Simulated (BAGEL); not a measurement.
# GaCl (SMILES [Cl][Ga]) at HF/6-31G(d) (density fitting with cc-pvqz-jkfit, spherical functions)

What is the vertical singlet–triplet gap of GaCl at HF/6-31G* (density fitting with cc-pvqz-jkfit, spherical functions)? 

The calculation is run with BAGEL 1.2.2.

10 further runs of the same task are left out: 7 that didn't finish, 3 set aside as unsound or not needed.

**Experimental background.**

Q: How long is the bond?
A: Electronic spectroscopy of the gaseous diatomic gives an equilibrium length r_e of 2.2017 Å for ⁶⁹Ga³⁵Cl in its ¹Σ ground state, as compiled in a reference work [1].

Q: What is the vibrational frequency?
A: The compiled harmonic wavenumber ω_e is 365.3 cm⁻¹ for the same isotopologue and state, also from electronic spectroscopy [1]. It is the harmonic constant, not the observed fundamental.

Q: How strong is the bond?
A: The compiled dissociation energy D₀ of ⁶⁹Ga³⁵Cl is 475 kJ/mol [1]. An older compilation gives 4.9 eV [2], which is the same within rounding. A well depth calculated without spin-orbit coupling should lie above D₀ by roughly 12 kJ/mol, about 2 from zero-point energy and 10 from the spin-orbit lowering of the separated atoms.

Q: Where does the molecule absorb in the ultraviolet?
A: Molecular absorption spectrometry of the gas uses a band at 248.2 nm [2].

Q: What are the nuclear quadrupole couplings?
A: For gallium, a compiled microwave value of e²Qq is −84.7 MHz [3]; a second compilation lists the same magnitude, without the sign, for ⁶⁹Ga [4]. It is an old value and outdated: later work gives a larger magnitude, roughly 92 MHz. For chlorine, the compiled microwave value is −20 MHz [3], also old and doubtful, since later work gives a smaller magnitude.

Sources

[1] a printed reference work, on Group 13 diatomic hydrides and halides
[2] a printed reference work, on molecular absorption spectrometry of diatomic metal halides
[3] a printed reference work, on nuclear quadrupole coupling in group III compounds
[4] a printed reference work, on nuclear quadrupole resonance data for metal compounds

The runs below aren't set against these values.

## Step 1: Starting point

The species is GaCl (2 atoms), meant as a singlet with charge 0. As SMILES, `[Cl][Ga]`. Geometry: relaxed at PBE0-D4/def2-TZVP.

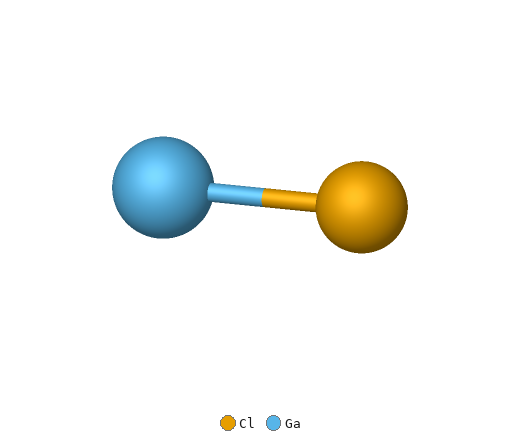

The structure, seen from a chosen angle (chlorine amber, gallium blue).

## Step 2: A single-point energy at HF/6-31G(d) (density fitting with cc-pvqz-jkfit, spherical functions)

input.json reads:

```json
{ "bagel": [

{
  "title": "molecule",
  "basis": "6-31gs.json",
  "df_basis": "cc-pvqz-jkfit",
  "angstrom": true,
  "geometry": [
    { "atom": "Cl", "xyz": [       0.000000,       0.000000,      -0.023560 ] },
    { "atom": "Ga", "xyz": [       0.000000,       0.000000,       2.192160 ] }
  ]
},

{ "title": "hf" },

{ "title": "print", "file": "orbitals.molden", "orbitals": true }

]}
```

The basis set 6-31G* is read from a file made from the Basis Set Exchange's data (not shown).

Started as:

```bash
$ BAGEL_NUM_THREADS=1 BAGEL input.json > input.out
```

What it wrote:

```text
* using 1 threads per process

  ===============================================================
  ===============================================================

  *** Geometry ***

  { "atom" : "Cl", "xyz" : [      0.000000,      0.000000,     -0.044522 ] },
  { "atom" : "Ga", "xyz" : [      0.000000,      0.000000,      4.142582 ] },

  Number of auxiliary basis functions:      366

  Since a DF basis is specified, we compute 2- and 3-index integrals:
    o Being stored without compression. Storage requirement is 0.007 GB

  Number of basis functions:       50
  Number of electrons      :       48

    * METHOD: MOLECULE                             0.11

  *** RHF ***

  === Nuclear Repulsion ===
   125.8626496232

      * DIIS with orbital gradients will be used.

  === RHF iteration (6-31gs.json) ===
      0      -2382.45742563          0.01102844           0.03
      1      -2382.50813108          0.00566538           0.03
      2      -2382.51883875          0.00104256           0.03
      3      -2382.51937910          0.00037513           0.03
      4      -2382.51949630          0.00007895           0.03
      5      -2382.51950208          0.00002042           0.03
      6      -2382.51950246          0.00000570           0.03
      7      -2382.51950249          0.00000100           0.03
      8      -2382.51950249          0.00000038           0.03
      9      -2382.51950249          0.00000009           0.03
     10      -2382.51950249          0.00000002           0.03
     11      -2382.51950249          0.00000000           0.03
    * SCF iteration converged.

    * Permanent dipole moment:
           (   -0.000000,     0.000000,    -1.009690) a.u.

    * METHOD: HF                                   0.41

    * METHOD: PRINT                                0.00

  ===============================================================
```

Run time: 0.68 s. Hardware: 1 thread of Arm Neoverse V2, shared host; peak memory 0.14 GiB.

## Step 3: The triplet

job.json reads:

```json
{ "bagel" : [

{
  "title" : "molecule",
  "basis" : "6-31gs.json",
  "df_basis" : "cc-pvqz-jkfit",
  "angstrom" : true,
  "geometry" : [
    { "atom" : "Cl", "xyz" : [    0.000000,    0.000000,   -0.023560 ] },
    { "atom" : "Ga", "xyz" : [    0.000000,    0.000000,    2.192160 ] }
  ]
},
{
  "title" : "uhf",
  "nopen" : 2
},
{
  "title" : "print",
  "file" : "orbitals.molden",
  "orbitals" : true
}

]}
```

The basis set 6-31G* is read from a file made from the Basis Set Exchange's data (not shown).

Started as:

```bash
$ BAGEL_NUM_THREADS=1 BAGEL job.json > job.out
```

What it wrote:

```text
* using 1 threads per process

  ===============================================================
  ===============================================================

  *** Geometry ***

  { "atom" : "Cl", "xyz" : [      0.000000,      0.000000,     -0.044522 ] },
  { "atom" : "Ga", "xyz" : [      0.000000,      0.000000,      4.142582 ] },

  Number of auxiliary basis functions:      366

  Since a DF basis is specified, we compute 2- and 3-index integrals:
    o Being stored without compression. Storage requirement is 0.007 GB

  Number of basis functions:       50
  Number of electrons      :       48

    * METHOD: MOLECULE                             0.10

  *** Open-shell HF ***

  === Nuclear Repulsion ===
   125.8626496232

      * DIIS with orbital gradients will be used.

  === UHF iteration (6-31gs.json) ===
      0      -2382.33818042          0.02177387           0.05
      1      -2382.40143517          0.01448474           0.05
      2      -2382.41516157          0.00971398           0.05
      3      -2382.41973882          0.00132435           0.05
      4      -2382.42070724          0.00072782           0.05
      5      -2382.42118610          0.00023973           0.05
      6      -2382.42127087          0.00010258           0.05
      7      -2382.42129211          0.00002790           0.05
      8      -2382.42129448          0.00000960           0.05
      9      -2382.42129475          0.00000290           0.05
     10      -2382.42129478          0.00000100           0.05
     11      -2382.42129478          0.00000044           0.04
     12      -2382.42129478          0.00000015           0.04
     13      -2382.42129478          0.00000007           0.04
     14      -2382.42129478          0.00000002           0.04
     15      -2382.42129478          0.00000001           0.04
    * SCF iteration converged.

    * S^2 (UHF) is 2.0071

    * Permanent dipole moment:
           (   -0.000000,     0.000000,    -1.135638) a.u.

    * METHOD: UHF                                  0.84

    * METHOD: PRINT                                0.00

  ===============================================================
```

Wall time 1.1 s (1 thread of Arm Neoverse V2, shared host); peak memory 0.14 GiB.

## Step 4: Results

At HF/6-31G* (density fitting with cc-pvqz-jkfit, spherical functions):

| quantity | value |
| --- | --- |
| singlet: total energy | -2382.51950 Eh |
| singlet: dipole moment | 2.57 D |
| singlet: HOMO energy | -9.61 eV |
| singlet: LUMO energy | 0.79 eV |
| singlet: HOMO–LUMO gap | 10.39 eV |
| triplet: total energy | -2382.42129 Eh |
| triplet: dipole moment | 2.89 D |
| triplet: ⟨S²⟩ | 2.007 |
| vertical energy of the triplet above the singlet | 2.672 eV |

At this shape the triplet lies 2.67 eV (62 kcal/mol) above the singlet.
